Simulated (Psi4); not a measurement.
# wB97X/def2-TZVPP run of GeF2 (SMILES [F][Ge][F])

What is the vertical ionisation energy of GeF2 at wB97X/def2-TZVPP? The job is set up through a QCSchema input.

Program for the calculation: Psi4 1.11.

1 further run of the same task is left out (set aside as unsound or not needed).

**Experimental background.**

Gas-phase and matrix data for the germanium difluoride molecule, GeF₂

All values here are compiled in reference works and describe the single GeF₂ molecule, not the solid difluoride. The structure is the best established part. Microwave spectroscopy of the gas gives an equilibrium Ge–F bond length of 1.7321 Å [3] and an equilibrium F–Ge–F angle of 97.17° [3] or 97.15° [4]. Being equilibrium parameters, they can be set directly beside a computed energy minimum. The electric dipole moment of the gas-phase molecule is 2.61 D [2].

The electronic origin T₀₀ of the lowest-lying ³B₁ state, measured from the ¹A₁ ground state by electronic spectroscopy of the gas, is 30582.7 cm⁻¹ [5]. It connects the vibrational ground levels of the two states and is neither a vertical excitation energy nor a difference between potential minima.

For the molecule held in a matrix, two sets of stretching wavenumbers are compiled. One places the symmetric stretch ν₁ at 692 cm⁻¹ and the antisymmetric stretch ν₃ at 663 cm⁻¹ [6]; the other has 685 and 655 cm⁻¹ [7]. The sets differ by 7 to 8 cm⁻¹, but in both the symmetric stretch is the higher of the two. The bend ν₂ is given as 263 cm⁻¹ [7], a value that may come from gas-phase work rather than from a matrix. Anharmonicity lowers the observed stretching fundamentals by roughly 1% relative to computed harmonic wavenumbers.

The enthalpy of formation of the gas from the elements at 298 K is −574 ± 20 kJ/mol [1]. An uncertainty of that size, about 0.2 eV per molecule, allows only a coarse check on computed energies.

Sources

[1] a printed reference work, on enthalpies of formation of free radicals
[2] a printed reference work, on electric dipole moments of small molecules
[3] a printed reference work, on gas-phase molecular structures, bond lengths and angles
[4] a printed reference work, on gas-phase structures of small inorganic molecules
[5] a printed reference work, on spectroscopy of triatomic heavy carbene analogs
[6] a printed reference work, on vibrational frequencies of triatomic metal halide molecules
[7] a printed reference work, on vibrational frequencies of triatomic metal halides

This is context; the session makes no direct comparison.

## (1) The molecule

The species is GeF2 (3 atoms), meant as a singlet with charge 0. SMILES: `[F][Ge][F]`. Geometry: a GFN2-xTB relaxation, a rough one for these elements and not checked as a minimum.

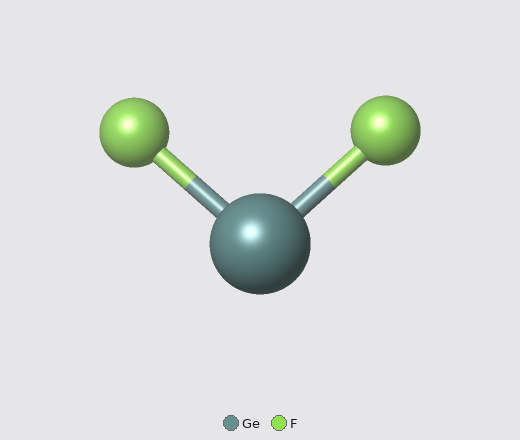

The structure, seen from a chosen angle (germanium teal, fluorine green).

## (2) Energy and gradient at wB97X/def2-TZVPP

Contents of input.json:

```json
{
  "schema_name": "qcschema_input",
  "schema_version": 1,
  "molecule": {
    "schema_name": "qcschema_molecule",
    "schema_version": 2,
    "symbols": ["Ge", "F", "F"],
    "geometry": [0.00850377, -0.01496663, -1.53510012, 2.49596916, -0.03543236, 0.7845009, -2.50449183, 0.050399, 0.75059922],
    "molecular_charge": 0,
    "molecular_multiplicity": 1,
    "fix_symmetry": "c1"
  },
  "driver": "gradient",
  "model": {
    "method": "wb97x",
    "basis": "def2-TZVPP"
  },
  "keywords": {
    "puream": true,
    "e_convergence": 1e-09,
    "d_convergence": 1e-08,
    "scf_type": "pk",
    "dft_radial_points": 99,
    "dft_spherical_points": 590,
    "scf_properties": ["DIPOLE", "MAYER_INDICES", "QUADRUPOLE"]
  }
}
```

Run with:

```sh
$ psi4 --qcschema input.json -n 1 --memory 1600MB
```

stdout:

```text
[...]
  Running in c1 symmetry.
[...]
  Nuclear repulsion =  185.635829658679228
[...]
  Multiplicity = 1
[...]
  Nalpha       = 25
  Nbeta        = 25
[...]
    Number of basis functions: 110
[...]
   @RKS iter   1: -2275.65815138437620   -2.96174e+00   2.60615e-02 ADIIS/DIIS
[...]
   @RKS iter  12: -2276.85980123494664   -6.82121e-12   3.33938e-09 DIIS
[...]
    Orbital Energies [Eh]
    ---------------------
    Doubly Occupied:
       1A   -398.622593     2A    -49.870317     3A    -44.393929
       4A    -44.391783     5A    -44.390740     6A    -24.709921
       7A    -24.709438     8A     -6.383189     9A     -4.562295
      10A     -4.556306    11A     -4.552621    12A     -1.395231
      13A     -1.395040    14A     -1.389388    15A     -1.386334
      16A     -1.381486    17A     -1.271243    18A     -1.246575
      19A     -0.663999    20A     -0.555376    21A     -0.534521
      22A     -0.531386    23A     -0.506367    24A     -0.493348
      25A     -0.423675
[...]
  @RKS Final Energy: -2276.85980123494664
   => Energetics <=
    Nuclear Repulsion Energy =            185.6358296586792278
    One-Electron Energy =               -3543.4450097147778251
    Two-Electron Energy =                1158.6958527502774814
    DFT Exchange-Correlation Energy =     -77.7464739291251590
    Empirical Dispersion Energy =           0.0000000000000000
    VV10 Nonlocal Energy =                  0.0000000000000000
    Total Energy =                      -2276.8598012349466444
[...]
 Multipole Moments:
 ------------------------------------------------------------------------------------
     Multipole            Electronic (a.u.)      Nuclear  (a.u.)        Total (a.u.)
 ------------------------------------------------------------------------------------
 L = 1.  Multiply by 2.5417464519 to convert [e a0] to [Debye]
 Dipole X            :         -0.0175055            0.0134749           -0.0040306
 Dipole Y            :         -3.5820851            2.3596569           -1.2224281
 Dipole Z            :          0.0000000           -0.0000000            0.0000000
 Magnitude           :                                                    1.2224348
 L = 2.  Multiply by 1.3450342976 to convert [e a0^2] to [Debye ang]
 Quadrupole XX       :       -135.5439263          112.5558923          -22.9880340
 Quadrupole XY       :          0.4323651           -0.4135308            0.0188343
[...]
  -Total Gradient:
     Atom            X                  Y                   Z
    ------   -----------------  -----------------  -----------------
       1        0.000263616684    -0.036261702598    -0.000000000000
       2       -0.015954483715     0.018422904063    -0.000000000000
       3        0.015701892486     0.017779117280     0.000000000000
[...]
```

The result, in JSON:

```text
{
 "driver": "gradient",
 "model": {
  "method": "wb97x",
  "basis": "def2-TZVPP"
 },
 "success": true,
 "return_result": [0.00026361668411822793, -0.03626170259827588, -1.766380892761106e-13, -0.015954483714644932, 0.018422904062576975, -6.186587138581561e-14, 0.015701892485921534, 0.0177791172795652, 1.6524904100564344e-14],
 "properties": {
  "calcinfo_nbasis": 110,
  "calcinfo_nmo": 110,
  "calcinfo_nalpha": 25,
  "calcinfo_nbeta": 25,
  "calcinfo_natom": 3,
  "nuclear_repulsion_energy": 185.63582965867923,
  "return_energy": -2276.8598012349466,
  "return_gradient": [0.00026361668411822793, -0.03626170259827588, -1.766380892761106e-13, -0.015954483714644932, 0.018422904062576975, -6.186587138581561e-14, 0.015701892485921534, 0.0177791172795652, 1.6524904100564344e-14],
  "scf_one_electron_energy": -3543.445009714778,
  "scf_two_electron_energy": 1158.6958527502775,
  "scf_xc_energy": -77.74647392912516,
  "scf_dipole_moment": [-0.004030604377577518, -1.222428146383863, 8.488632318076414e-15],
  "scf_total_energy": -2276.8598012349466,
  "scf_total_gradient": [0.00026361668411822793, -0.03626170259827588, -1.766380892761106e-13, -0.015954483714644932, 0.018422904062576975, -6.186587138581561e-14, 0.015701892485921534, 0.0177791172795652, 1.6524904100564344e-14],
  "scf_iterations": 12
 }
}
```

Wall time 46 s (1 thread of Intel Xeon Platinum 8259CL at 2.50GHz (Skylake/Cascade Lake), shared host); peak memory 0.69 GiB.

## (3) The doublet cation: the energy at U-wB97X/def2-TZVPP

Contents of input.json:

```json
{
  "schema_name": "qcschema_input",
  "schema_version": 1,
  "molecule": {
    "schema_name": "qcschema_molecule",
    "schema_version": 2,
    "symbols": ["Ge", "F", "F"],
    "geometry": [0.00850377, -0.01496663, -1.53510012, 2.49596916, -0.03543236, 0.7845009, -2.50449183, 0.050399, 0.75059922],
    "molecular_charge": 1,
    "molecular_multiplicity": 2,
    "fix_symmetry": "c1"
  },
  "driver": "energy",
  "model": {
    "method": "wb97x",
    "basis": "def2-TZVPP"
  },
  "keywords": {
    "reference": "uks",
    "puream": true,
    "e_convergence": 1e-09,
    "d_convergence": 1e-08,
    "scf_type": "pk",
    "dft_radial_points": 99,
    "dft_spherical_points": 590,
    "maxiter": 200
  }
}
```

Run with:

```sh
$ psi4 --qcschema input.json -n 1 --memory 1600MB
```

stdout:

```text
[...]
  Running in c1 symmetry.
[...]
  Nuclear repulsion =  185.635829658679228
[...]
  Multiplicity = 2
[...]
  Nalpha       = 25
  Nbeta        = 24
[...]
    Number of basis functions: 110
[...]
   @UKS iter   1: -2275.31632104630353   -2.61991e+00   2.54432e-02 ADIIS/DIIS
[...]
   @UKS iter  15: -2276.41710336081678   -1.31877e-11   8.75295e-09 DIIS
[...]
   @S^2 Observed:                7.621644313E-01
[...]
    Orbital Energies [Eh]
    ---------------------
    Alpha Occupied:
       1A   -398.966265     2A    -50.210853     3A    -44.734843
       4A    -44.732436     5A    -44.731782     6A    -25.024828
       7A    -25.024786     8A     -6.723560     9A     -4.902962
      10A     -4.895413    11A     -4.893659    12A     -1.733282
      13A     -1.732051    14A     -1.727816    15A     -1.726668
      16A     -1.721038    17A     -1.574116    18A     -1.551192
      19A     -0.970248    20A     -0.865231    21A     -0.825713
      22A     -0.817631    23A     -0.794787    24A     -0.783120
      25A     -0.748330
    Alpha Virtual:
[...]
  @UKS Final Energy: -2276.41710336081678
   => Energetics <=
    Nuclear Repulsion Energy =            185.6358296586792278
    One-Electron Energy =               -3527.4588192138635350
    Two-Electron Energy =                1142.9595512485941526
    DFT Exchange-Correlation Energy =     -77.5536650542261299
    Empirical Dispersion Energy =           0.0000000000000000
    VV10 Nonlocal Energy =                  0.0000000000000000
    Total Energy =                      -2276.4171033608163270
[...]
 Multipole Moments:
 ------------------------------------------------------------------------------------
     Multipole            Electronic (a.u.)      Nuclear  (a.u.)        Total (a.u.)
 ------------------------------------------------------------------------------------
 L = 1.  Multiply by 2.5417464519 to convert [e a0] to [Debye]
 Dipole X            :         -0.0223355            0.0134749           -0.0088606
 Dipole Y            :         -3.9455685            2.3596569           -1.5859115
 Dipole Z            :          0.0000000           -0.0000000            0.0000000
 Magnitude           :                                                    1.5859363
[...]
```

The result, in JSON:

```text
{
 "driver": "energy",
 "model": {
  "method": "wb97x",
  "basis": "def2-TZVPP"
 },
 "success": true,
 "return_result": -2276.417103360817,
 "properties": {
  "calcinfo_nbasis": 110,
  "calcinfo_nmo": 110,
  "calcinfo_nalpha": 25,
  "calcinfo_nbeta": 24,
  "calcinfo_natom": 3,
  "nuclear_repulsion_energy": 185.63582965867923,
  "return_energy": -2276.417103360817,
  "scf_one_electron_energy": -3527.4588192138635,
  "scf_two_electron_energy": 1142.9595512485942,
  "scf_xc_energy": -77.55366505422613,
  "scf_dipole_moment": [-0.0088605861892046, -1.585911517758439, 1.9170194353530352e-15],
  "scf_total_energy": -2276.417103360817,
  "scf_iterations": 15
 }
}
```

Wall time 35 s (1 thread of Intel Xeon Platinum 8259CL at 2.50GHz (Skylake/Cascade Lake), shared host); peak memory 0.69 GiB.

## (4) What came out

At wB97X/def2-TZVPP:

| quantity | value |
| --- | --- |
| singlet GeF2: total energy | -2276.85980 Eh |
| singlet GeF2: dipole moment | 3.11 D |
| singlet GeF2: HOMO energy | -11.53 eV |
| singlet GeF2: LUMO energy | -0.76 eV |
| singlet GeF2: HOMO–LUMO gap | 10.77 eV |
| singlet GeF2: largest force on an atom | 1.865 eV/Å |
| doublet cation: total energy | -2276.41710 Eh |
| doublet cation: HOMO energy (highest over α and β) | -20.36 eV |
| doublet cation: LUMO energy (lowest over α and β) | -12.68 eV |
| doublet cation: ⟨S²⟩ | 0.762 |
| vertical ionisation energy (to the doublet cation) | 12.046 eV |

**Reading.** Removing an electron at fixed nuclei costs 12.05 eV (278 kcal/mol). The largest force (singlet GeF2) is 1.86 eV/Å: the shape isn't a stationary point for this species at this level. The negative HOMO energy of the first species, 11.53 eV, lies 0.52 eV below that difference.
